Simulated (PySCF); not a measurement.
# tetrafluoroethene (C2F4): NMR shifts at several levels of theory

Aim: compute the NMR shifts of tetrafluoroethene (C2F4) (`FC(F)=C(F)F`) at several levels, and see how far they spread and what each costs.

Computed with PySCF 2.14.0, with density-fitted response routines of our own, on a single molecule in the gas phase. Atoms count from 0, in the outputs and in this text.

**Experimental background.**

Tetrafluoroethylene, C₂F₄: measured energies and geometry of the free molecule

These values for gaseous C₂F₄ come from reference works. Dissociative photoionization gives 0 K onsets of 13.717 ± 0.007 eV for CF₃⁺ + CF, 13.740 ± 0.01 eV for CF⁺ + CF₃ and 14.16 ± 0.04 eV for CF₂⁺ + CF₂ [1]. The first two channels differ only in which fragment carries the charge, so their separation of 0.023 eV is the difference between the ionization energies of CF and CF₃. The 0 K onset for CF⁺ + CF₂ + F is 17.39 ± 0.06 eV [1]. It lies 3.65 eV above that for CF⁺ + CF₃, which corresponds to the energy needed to remove F from CF₃. Loss of F from excited states, giving C₂F₃⁺, sets in at 15.88 ± 0.03 eV [1]; this onset is better taken as an upper limit to the ground-state reaction energy than as that energy itself.

The first ionization potential is 10.12 eV [2], close to the well-known adiabatic value. A vertical energy calculated at the neutral geometry lies higher, because the C=C bond lengthens on ionization.

The C–F bond length from gas electron diffraction is 1.319 Å [5]. The F–C–F angle is given as 112.4° [4] and as 114° [3]; the latter is an older, rounded value, and the former is preferred.

The compiled formation enthalpies are doubtful. They are −155.5 kcal/mol at 298.15 K and −154.68 kcal/mol at 0 K [7], and −650.6 kJ/mol [6], which is the 298.15 K value in other units and not independent support. All are old and not negative enough: the usual room-temperature value is now about −675 kJ/mol.

Sources

[1] a printed reference work, on dissociative photoionization thermochemistry of fluorinated ethenes
[2] a printed reference work, on ionization potentials of molecular species
[3] a printed reference work, on bond angles and electron pair repulsion in molecules
[4] a printed reference work, on molecular geometry and bond angles from electron pair domains
[5] a printed reference work, on gas-phase molecular structures of organic and organometallic molecules
[6] a printed reference work, on thermochemistry of gases and solids in plasma processing
[7] a printed reference work, on thermochemical properties of small carbon compounds

This is context; the session makes no direct comparison.

## Step 1: The starting structure

6 atoms, charge 0, multiplicity 1; geometry from: GFN2-xTB. The atoms were then displaced at random by about 0.01 Å, so the start is not that level's minimum.

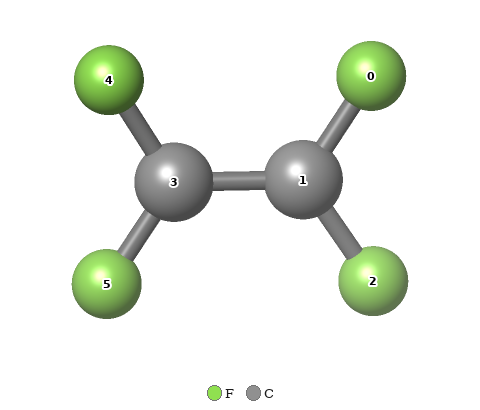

As it starts; fluorine green, carbon grey, atoms numbered; sticks join atoms by distance.

## Step 2: Geometry optimisation at PBE0-D3(BJ)/def2-SVP

The job: settings as JSON, then the geometry in Å.

```
{"job": {"xc": "PBE0", "basis": "def2-SVP", "d3": "d3bj", "grid": 1, "shake": 0.01, "kind": "geom"}, "charge": 0, "multiplicity": 1}
F     -1.587030    -0.622290     0.469950
C     -0.635310    -0.029350    -0.214710
F     -1.069160     0.488510    -1.361980
C      0.664110     0.027920     0.201610
F      1.046710    -0.497270     1.335700
F      1.604850     0.602460    -0.475230
```

Started as:

```bash
$ OMP_NUM_THREADS=1 python probes_run.py task.json out
```

This one command runs all jobs of the session in turn.

What it wrote:

```text
step   0  E = -474.69254007  max force = 0.052130
step   1  E = -474.69164481  max force = 0.013070
step   2  E = -474.69398155  max force = 0.009139
step   3  E = -474.69467182  max force = 0.007031
step   4  E = -474.69467548  max force = 0.004735
step   5  E = -474.69486900  max force = 0.001412
step   6  E = -474.69487138  max force = 0.000386
optimisation converged
```

Wall time 15 s (1 thread of Arm Neoverse V1, shared host); peak memory 0.36 GiB.

The steps of the relaxation: (the energy doesn't fall at every step)

| step | energy from step 0 (eV) | largest force component (eV/Å) |
| --- | --- | --- |
| 0 | 0.0000 | 2.6806 |
| 1 | 0.0244 | 0.6721 |
| 2 | -0.0392 | 0.4699 |
| 3 | -0.0580 | 0.3615 |
| 4 | -0.0581 | 0.2435 |
| 5 | -0.0634 | 0.0726 |
| 6 | -0.0634 | 0.0198 |

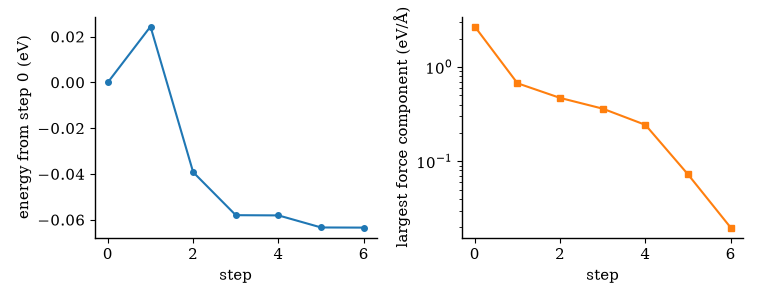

Energy and force, step by step.

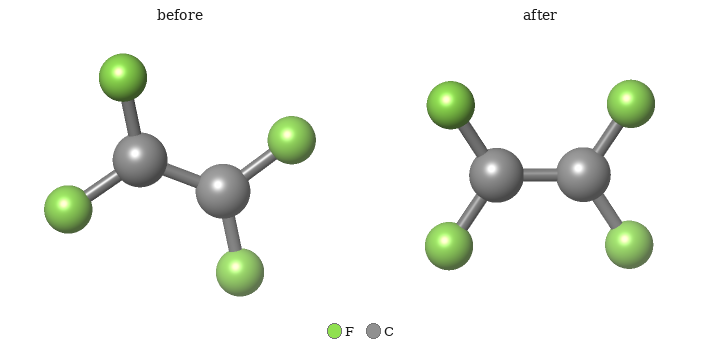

Before and after, at one scale.

Close pairs (by a distance rule), those that changed most:

| bond | before (Å) | after (Å) | change (Å) |
| --- | --- | --- | --- |
| C1–C3 | 1.366 | 1.330 | -0.036 |
| C1–F2 | 1.331 | 1.309 | -0.022 |
| C3–F5 | 1.294 | 1.309 | +0.015 |
| F0–C1 | 1.314 | 1.309 | -0.005 |
| C3–F4 | 1.307 | 1.309 | +0.002 |

The end geometry stands in the next job.

| at the end point | value |
| --- | --- |
| point group (found at 0.08 Å tolerance) | D2h |
| rotational constants (GHz, main isotopes) | 5.537, 3.252, 2.049 |
| dipole moment (D) | 0.00 |

## Step 3: Shielding tensors: PBE0/pcSseg-2

The job: settings as JSON, then the geometry in Å.

```
{"job": {"kind": "nmr", "xc": "PBE0", "basis": "pcSseg-2", "pop": false}, "charge": 0, "multiplicity": 1}
F     -1.719087    -0.363644    -0.096705
C     -0.525173     0.076749    -0.401462
F     -0.469971     0.695095    -1.554028
C      0.533041    -0.087402     0.386524
F      0.478591    -0.705196     1.539207
F      1.726841     0.354027     0.081822
```

Level: GIAO PBE0/pcSseg-2 NMR shielding, non-relativistic, gas phase.

What it wrote:

```text
coarse grid: 6520 points
cycle   1  E = -475.1630815817  dE =  1.180e+00  |g| = 8.314e-01  |ddm| = 1.934e+00
cycle   2  E = -475.0287824038  dE =  1.343e-01  |g| = 1.264e+00  |ddm| = 7.919e-01
cycle   3  E = -475.2660728530  dE = -2.373e-01  |g| = 6.317e-02  |ddm| = 4.970e-01
cycle   4  E = -475.2665951561  dE = -5.223e-04  |g| = 1.230e-02  |ddm| = 2.492e-02
cycle   5  E = -475.2666143747  dE = -1.922e-05  |g| = 2.750e-03  |ddm| = 7.341e-03
cycle   6  E = -475.2666159627  dE = -1.588e-06  |g| = 3.174e-04  |ddm| = 2.073e-03
final grid: 68832 points
cycle   7  E = -475.2611804842  dE = -6.996e-05  |g| = 3.380e-03  |ddm| = 2.182e-02
cycle   8  E = -475.2611788141  dE =  1.670e-06  |g| = 4.861e-03  |ddm| = 3.418e-03
cycle   9  E = -475.2611825427  dE = -3.729e-06  |g| = 3.448e-04  |ddm| = 1.897e-03
cycle  10  E = -475.2611825584  dE = -1.568e-08  |g| = 1.200e-04  |ddm| = 2.653e-04
cycle  11  E = -475.2611825607  dE = -2.267e-09  |g| = 1.132e-05  |ddm| = 6.989e-05
cycle  12  E = -475.2611825607  dE = -7.958e-12  |g| = 7.215e-06  |ddm| = 8.451e-06
converged SCF energy = -475.2611825607

GIAO shielding tensors (ppm)
atom      isotropic    diamagn.    paramagn.     s11        s22        s33       span
  0 F      312.666     466.503    -153.836    288.086    289.611    360.302     72.216
  1 C       29.948     251.063    -221.115      1.255     24.940     63.649     62.394
  2 F      312.584     466.482    -153.898    288.438    289.143    360.172     71.734
  3 C       29.938     251.060    -221.122      1.260     24.909     63.646     62.386
  4 F      312.590     466.506    -153.916    288.337    289.291    360.143     71.805
  5 F      312.599     466.484    -153.884    288.212    289.373    360.213     72.001
```

It took 15 s on 1 thread of Arm Neoverse V1, shared host; peak memory 0.92 GiB.

Shifts follow as δ = σ(reference) − σ, with reference shieldings (ppm) from runs at the same level and on the same kind of geometry: ¹³C TMS 184.1, ¹⁹F CFCl3 175.8. The references are single molecules in the gas phase, so shifts against H2O, NH3, PH3, H3PO4 or CFCl3 are not on the usual liquid scales and can be off by tens of ppm. Atoms listed in one row are averaged.

| atoms | environment | σ (ppm) | δ (ppm) |
| --- | --- | --- | --- |
| C1, C3 | fully substituted alkene carbon | 29.9 | 154.2 |
| F0, F2, F4, F5 | vinylic fluorine | 312.6 | -136.8 |

## Step 4: NMR shieldings: mPW1PW91/pcSseg-2

Same as in step 3 but for these lines:

```diff
@@ -1,2 +1,2 @@
-{"job": {"kind": "nmr", "xc": "PBE0", "basis": "pcSseg-2", "pop": false}, "charge": 0, "multiplicity": 1}
+{"job": {"kind": "nmr", "xc": "mPW1PW91", "basis": "pcSseg-2", "pop": false}, "charge": 0, "multiplicity": 1}
 F     -1.719087    -0.363644    -0.096705
```

Method: GIAO mPW1PW91/pcSseg-2 NMR shielding, non-relativistic, gas phase.

What it wrote:

```text
coarse grid: 6520 points
cycle   1  E = -475.5075397246  dE =  1.182e+00  |g| = 8.578e-01  |ddm| = 1.938e+00
cycle   2  E = -475.3630742765  dE =  1.445e-01  |g| = 1.309e+00  |ddm| = 8.124e-01
cycle   3  E = -475.6163755977  dE = -2.533e-01  |g| = 6.161e-02  |ddm| = 5.134e-01
cycle   4  E = -475.6168804643  dE = -5.049e-04  |g| = 1.176e-02  |ddm| = 2.404e-02
cycle   5  E = -475.6168973900  dE = -1.693e-05  |g| = 2.672e-03  |ddm| = 6.924e-03
cycle   6  E = -475.6168988867  dE = -1.497e-06  |g| = 3.272e-04  |ddm| = 2.015e-03
final grid: 68832 points
cycle   7  E = -475.6091867552  dE = -6.216e-05  |g| = 2.203e-03  |ddm| = 2.219e-02
cycle   8  E = -475.6091861477  dE =  6.075e-07  |g| = 3.028e-03  |ddm| = 2.161e-03
cycle   9  E = -475.6091875377  dE = -1.390e-06  |g| = 2.002e-04  |ddm| = 1.172e-03
cycle  10  E = -475.6091875419  dE = -4.199e-09  |g| = 7.927e-05  |ddm| = 1.404e-04
cycle  11  E = -475.6091875430  dE = -1.087e-09  |g| = 9.123e-06  |ddm| = 4.976e-05
cycle  12  E = -475.6091875430  dE = -5.457e-12  |g| = 6.502e-06  |ddm| = 7.837e-06
converged SCF energy = -475.6091875430

GIAO shielding tensors (ppm)
atom      isotropic    diamagn.    paramagn.     s11        s22        s33       span
  0 F      312.857     466.650    -153.793    289.372    289.818    359.383     70.012
  1 C       29.074     251.091    -222.017     -0.093     24.148     63.167     63.259
  2 F      312.774     466.630    -153.856    289.323    289.750    359.249     69.927
  3 C       29.064     251.089    -222.025     -0.088     24.116     63.163     63.252
  4 F      312.780     466.654    -153.874    289.475    289.644    359.221     69.746
  5 F      312.791     466.631    -153.841    289.485    289.593    359.294     69.809
```

It took 15 s on 1 thread of Arm Neoverse V1, shared host; peak memory 0.92 GiB.

In short: δ C1 154.5, F0 -135.6 ppm (means over like atoms).

## Step 5: NMR shieldings: WP04/pcSseg-2

Same as in step 4 but for these lines:

```diff
@@ -1,2 +1,2 @@
-{"job": {"kind": "nmr", "xc": "mPW1PW91", "basis": "pcSseg-2", "pop": false}, "charge": 0, "multiplicity": 1}
+{"job": {"kind": "nmr", "xc": "WP04", "basis": "pcSseg-2", "pop": false}, "charge": 0, "multiplicity": 1}
 F     -1.719087    -0.363644    -0.096705
```

With the program's defaults for keys left out, this is: GIAO WP04/pcSseg-2 NMR shielding, non-relativistic, gas phase.

What it wrote:

```text
coarse grid: 6520 points
cycle   1  E = -483.8860537986  dE =  1.195e+00  |g| = 1.341e+00  |ddm| = 1.944e+00
cycle   2  E = -483.3422881529  dE =  5.438e-01  |g| = 2.327e+00  |ddm| = 1.330e+00
cycle   3  E = -484.1194470543  dE = -7.772e-01  |g| = 1.329e-01  |ddm| = 9.602e-01
cycle   4  E = -484.1229404589  dE = -3.493e-03  |g| = 3.154e-02  |ddm| = 1.007e-01
cycle   5  E = -484.1231449625  dE = -2.045e-04  |g| = 5.599e-03  |ddm| = 2.369e-02
cycle   6  E = -484.1231486321  dE = -3.670e-06  |g| = 6.466e-04  |ddm| = 2.000e-03
final grid: 68832 points
cycle   7  E = -484.1102711091  dE = -1.051e-04  |g| = 4.578e-03  |ddm| = 2.955e-02
cycle   8  E = -484.1102658446  dE =  5.264e-06  |g| = 7.511e-03  |ddm| = 4.366e-03
cycle   9  E = -484.1102741142  dE = -8.270e-06  |g| = 1.982e-04  |ddm| = 2.838e-03
cycle  10  E = -484.1102741170  dE = -2.782e-09  |g| = 1.114e-04  |ddm| = 1.328e-04
cycle  11  E = -484.1102741188  dE = -1.856e-09  |g| = 6.068e-05  |ddm| = 1.026e-04
cycle  12  E = -484.1102741197  dE = -8.453e-10  |g| = 6.254e-06  |ddm| = 4.011e-05
converged SCF energy = -484.1102741197

GIAO shielding tensors (ppm)
atom      isotropic    diamagn.    paramagn.     s11        s22        s33       span
  0 F      305.652     469.175    -163.522    278.424    297.257    341.274     62.850
  1 C       13.531     250.935    -237.404    -15.175      4.375     51.392     66.566
  2 F      305.553     469.159    -163.606    277.945    297.614    341.099     63.155
  3 C       13.519     250.932    -237.413    -15.170      4.340     51.387     66.557
  4 F      305.562     469.179    -163.618    278.093    297.510    341.082     62.989
  5 F      305.581     469.159    -163.578    278.194    297.381    341.168     62.974
```

It took 15 s on 1 thread of Arm Neoverse V1, shared host; peak memory 0.92 GiB.

Key values: δ C1 158.6, F0 -128.2 ppm (means over like atoms).

## Step 6: Shielding tensors: B97-2/pcSseg-2

Same as in step 5 but for these lines:

```diff
@@ -1,2 +1,2 @@
-{"job": {"kind": "nmr", "xc": "WP04", "basis": "pcSseg-2", "pop": false}, "charge": 0, "multiplicity": 1}
+{"job": {"kind": "nmr", "xc": "B97-2", "basis": "pcSseg-2", "pop": false}, "charge": 0, "multiplicity": 1}
 F     -1.719087    -0.363644    -0.096705
```

Level: GIAO B97-2/pcSseg-2 NMR shielding, non-relativistic, gas phase.

What it wrote:

```text
coarse grid: 6520 points
cycle   1  E = -475.4729516715  dE =  1.173e+00  |g| = 8.912e-01  |ddm| = 1.934e+00
cycle   2  E = -475.2962456048  dE =  1.767e-01  |g| = 1.405e+00  |ddm| = 8.544e-01
cycle   3  E = -475.5888556962  dE = -2.926e-01  |g| = 5.968e-02  |ddm| = 5.505e-01
cycle   4  E = -475.5893735168  dE = -5.178e-04  |g| = 9.976e-03  |ddm| = 2.383e-02
cycle   5  E = -475.5893845373  dE = -1.102e-05  |g| = 2.092e-03  |ddm| = 4.534e-03
cycle   6  E = -475.5893854236  dE = -8.863e-07  |g| = 4.108e-04  |ddm| = 1.616e-03
final grid: 68832 points
cycle   7  E = -475.5764927412  dE = -6.760e-05  |g| = 1.210e-02  |ddm| = 3.031e-02
cycle   8  E = -475.5764694934  dE =  2.325e-05  |g| = 1.742e-02  |ddm| = 9.841e-03
cycle   9  E = -475.5765113875  dE = -4.189e-05  |g| = 8.535e-04  |ddm| = 6.134e-03
cycle  10  E = -475.5765115280  dE = -1.405e-07  |g| = 8.376e-05  |ddm| = 5.459e-04
cycle  11  E = -475.5765115291  dE = -1.122e-09  |g| = 1.306e-05  |ddm| = 5.033e-05
cycle  12  E = -475.5765115291  dE = -1.728e-11  |g| = 9.052e-06  |ddm| = 1.211e-05
converged SCF energy = -475.5765115291

GIAO shielding tensors (ppm)
atom      isotropic    diamagn.    paramagn.     s11        s22        s33       span
  0 F      313.214     467.049    -153.835    289.610    291.063    358.970     69.360
  1 C       31.310     251.416    -220.106      4.444     25.456     64.030     59.586
  2 F      313.133     467.028    -153.895    289.149    291.413    358.838     69.690
  3 C       31.300     251.413    -220.113      4.448     25.424     64.027     59.579
  4 F      313.139     467.053    -153.913    289.300    291.308    358.810     69.510
  5 F      313.148     467.029    -153.881    289.383    291.182    358.880     69.496
```

Wall time 14 s (1 thread of Arm Neoverse V1, shared host); peak memory 0.92 GiB.

In short: δ C1 152.2, F0 -135.7 ppm (means over like atoms).

## Step 7: Shielding tensors: BHandHLYP/pcSseg-2

Same as in step 6 but for these lines:

```diff
@@ -1,2 +1,2 @@
-{"job": {"kind": "nmr", "xc": "B97-2", "basis": "pcSseg-2", "pop": false}, "charge": 0, "multiplicity": 1}
+{"job": {"kind": "nmr", "xc": "BHandHLYP", "basis": "pcSseg-2", "pop": false}, "charge": 0, "multiplicity": 1}
 F     -1.719087    -0.363644    -0.096705
```

With the program's defaults for keys left out, this is: GIAO BHandHLYP/pcSseg-2 NMR shielding, non-relativistic, gas phase.

What it wrote:

```text
coarse grid: 6520 points
cycle   1  E = -475.4021545379  dE =  1.265e+00  |g| = 9.055e-01  |ddm| = 1.911e+00
cycle   2  E = -475.3730805689  dE =  2.907e-02  |g| = 1.042e+00  |ddm| = 7.476e-01
cycle   3  E = -475.5341541300  dE = -1.611e-01  |g| = 6.898e-02  |ddm| = 4.048e-01
cycle   4  E = -475.5347912373  dE = -6.371e-04  |g| = 1.708e-02  |ddm| = 3.583e-02
cycle   5  E = -475.5348442423  dE = -5.300e-05  |g| = 2.061e-03  |ddm| = 1.113e-02
cycle   6  E = -475.5348454398  dE = -1.197e-06  |g| = 4.160e-04  |ddm| = 1.869e-03
final grid: 68832 points
cycle   7  E = -475.5277007600  dE = -2.490e-05  |g| = 2.068e-03  |ddm| = 1.314e-02
cycle   8  E = -475.5277007959  dE = -3.587e-08  |g| = 1.995e-03  |ddm| = 1.391e-03
cycle   9  E = -475.5277013267  dE = -5.308e-07  |g| = 2.147e-04  |ddm| = 7.219e-04
cycle  10  E = -475.5277013348  dE = -8.114e-09  |g| = 2.608e-05  |ddm| = 1.092e-04
cycle  11  E = -475.5277013350  dE = -1.821e-10  |g| = 8.400e-06  |ddm| = 2.227e-05
converged SCF energy = -475.5277013350

GIAO shielding tensors (ppm)
atom      isotropic    diamagn.    paramagn.     s11        s22        s33       span
  0 F      328.940     466.630    -137.691    300.348    307.427    379.043     78.696
  1 C       30.914     249.325    -218.412     -4.209     27.472     69.479     73.687
  2 F      328.854     466.612    -137.759    299.895    307.746    378.920     79.024
  3 C       30.903     249.322    -218.419     -4.206     27.440     69.474     73.680
  4 F      328.858     466.634    -137.776    300.040    307.646    378.888     78.848
  5 F      328.876     466.613    -137.738    300.117    307.547    378.963     78.845
```

Wall time 14 s (1 thread of Arm Neoverse V1, shared host); peak memory 0.92 GiB.

Key values: δ C1 153.4, F0 -126.9 ppm (means over like atoms).

## Step 8: Shielding tensors: CAM-B3LYP/pcSseg-2

Same as in step 7 but for these lines:

```diff
@@ -1,2 +1,2 @@
-{"job": {"kind": "nmr", "xc": "BHandHLYP", "basis": "pcSseg-2", "pop": false}, "charge": 0, "multiplicity": 1}
+{"job": {"kind": "nmr", "xc": "CAM-B3LYP", "basis": "pcSseg-2", "pop": false}, "charge": 0, "multiplicity": 1}
 F     -1.719087    -0.363644    -0.096705
```

With the program's defaults for keys left out, this is: GIAO CAM-B3LYP/pcSseg-2 NMR shielding, non-relativistic, gas phase.

What it wrote:

```text
coarse grid: 6520 points
cycle   1  E = -475.4771430512  dE =  1.242e+00  |g| = 9.380e-01  |ddm| = 1.882e+00
cycle   2  E = -475.3975974961  dE =  7.955e-02  |g| = 1.236e+00  |ddm| = 8.365e-01
cycle   3  E = -475.6160074980  dE = -2.184e-01  |g| = 7.119e-02  |ddm| = 4.627e-01
cycle   4  E = -475.6166308871  dE = -6.234e-04  |g| = 1.549e-02  |ddm| = 3.415e-02
cycle   5  E = -475.6166714624  dE = -4.058e-05  |g| = 2.896e-03  |ddm| = 1.125e-02
cycle   6  E = -475.6166734142  dE = -1.952e-06  |g| = 3.588e-04  |ddm| = 2.448e-03
final grid: 68832 points
cycle   7  E = -475.6055580674  dE = -4.612e-05  |g| = 2.797e-03  |ddm| = 1.573e-02
cycle   8  E = -475.6055577169  dE =  3.504e-07  |g| = 3.197e-03  |ddm| = 1.882e-03
cycle   9  E = -475.6055590520  dE = -1.335e-06  |g| = 2.313e-04  |ddm| = 1.098e-03
cycle  10  E = -475.6055590608  dE = -8.769e-09  |g| = 3.841e-05  |ddm| = 1.241e-04
cycle  11  E = -475.6055590611  dE = -3.263e-10  |g| = 8.351e-06  |ddm| = 2.902e-05
converged SCF energy = -475.6055590611

GIAO shielding tensors (ppm)
atom      isotropic    diamagn.    paramagn.     s11        s22        s33       span
  0 F      316.646     467.011    -150.364    290.323    290.539    369.077     78.753
  1 C       24.904     249.556    -224.652     -6.989     20.503     61.198     68.187
  2 F      316.569     466.993    -150.424    290.044    290.704    368.959     78.915
  3 C       24.893     249.553    -224.659     -6.985     20.471     61.194     68.178
  4 F      316.575     467.015    -150.440    290.198    290.596    368.932     78.734
  5 F      316.581     466.993    -150.412    290.263    290.488    368.991     78.728
```

It took 20 s on 1 thread of Arm Neoverse V1, shared host; peak memory 0.96 GiB.

Key values: δ C1 157.7, F0 -130.6 ppm (means over like atoms).

## Step 9: NMR shieldings: wB97X-D/pcSseg-2

Same as in step 8 but for these lines:

```diff
@@ -1,2 +1,2 @@
-{"job": {"kind": "nmr", "xc": "CAM-B3LYP", "basis": "pcSseg-2", "pop": false}, "charge": 0, "multiplicity": 1}
+{"job": {"kind": "nmr", "xc": "wB97X-D", "basis": "pcSseg-2", "pop": false}, "charge": 0, "multiplicity": 1}
 F     -1.719087    -0.363644    -0.096705
```

Method: GIAO wB97X-D/pcSseg-2 NMR shielding, non-relativistic, gas phase.

What it wrote:

```text
coarse grid: 6520 points
cycle   1  E = -475.4434755617  dE =  1.250e+00  |g| = 9.514e-01  |ddm| = 1.902e+00
cycle   2  E = -475.4037330103  dE =  3.974e-02  |g| = 1.144e+00  |ddm| = 8.202e-01
cycle   3  E = -475.5902570763  dE = -1.865e-01  |g| = 6.958e-02  |ddm| = 4.232e-01
cycle   4  E = -475.5908635972  dE = -6.065e-04  |g| = 1.445e-02  |ddm| = 3.500e-02
cycle   5  E = -475.5909058266  dE = -4.223e-05  |g| = 2.383e-03  |ddm| = 1.276e-02
cycle   6  E = -475.5909072973  dE = -1.471e-06  |g| = 4.901e-04  |ddm| = 2.464e-03
final grid: 68832 points
cycle   7  E = -475.5872824378  dE = -1.797e-04  |g| = 1.211e-02  |ddm| = 3.475e-02
cycle   8  E = -475.5872811128  dE =  1.325e-06  |g| = 1.253e-02  |ddm| = 8.550e-03
cycle   9  E = -475.5873002082  dE = -1.910e-05  |g| = 1.031e-03  |ddm| = 3.917e-03
cycle  10  E = -475.5873004107  dE = -2.025e-07  |g| = 2.249e-04  |ddm| = 6.550e-04
cycle  11  E = -475.5873004259  dE = -1.523e-08  |g| = 3.124e-05  |ddm| = 2.474e-04
cycle  12  E = -475.5873004266  dE = -7.130e-10  |g| = 9.485e-06  |ddm| = 6.188e-05
converged SCF energy = -475.5873004266

GIAO shielding tensors (ppm)
atom      isotropic    diamagn.    paramagn.     s11        s22        s33       span
  0 F      317.415     466.012    -148.597    292.614    294.661    364.971     72.357
  1 C       29.391     251.040    -221.649     -1.439     25.914     63.698     65.137
  2 F      317.338     465.994    -148.656    292.157    295.011    364.844     72.687
  3 C       29.380     251.037    -221.657     -1.435     25.882     63.694     65.129
  4 F      317.344     466.016    -148.673    292.306    294.906    364.819     72.513
  5 F      317.350     465.994    -148.645    292.382    294.783    364.884     72.502
```

Wall time 19 s (1 thread of Arm Neoverse V1, shared host); peak memory 0.94 GiB.

In short: δ C1 155.0, F0 -130.9 ppm (means over like atoms).

(Continued in part 2 of 2.)
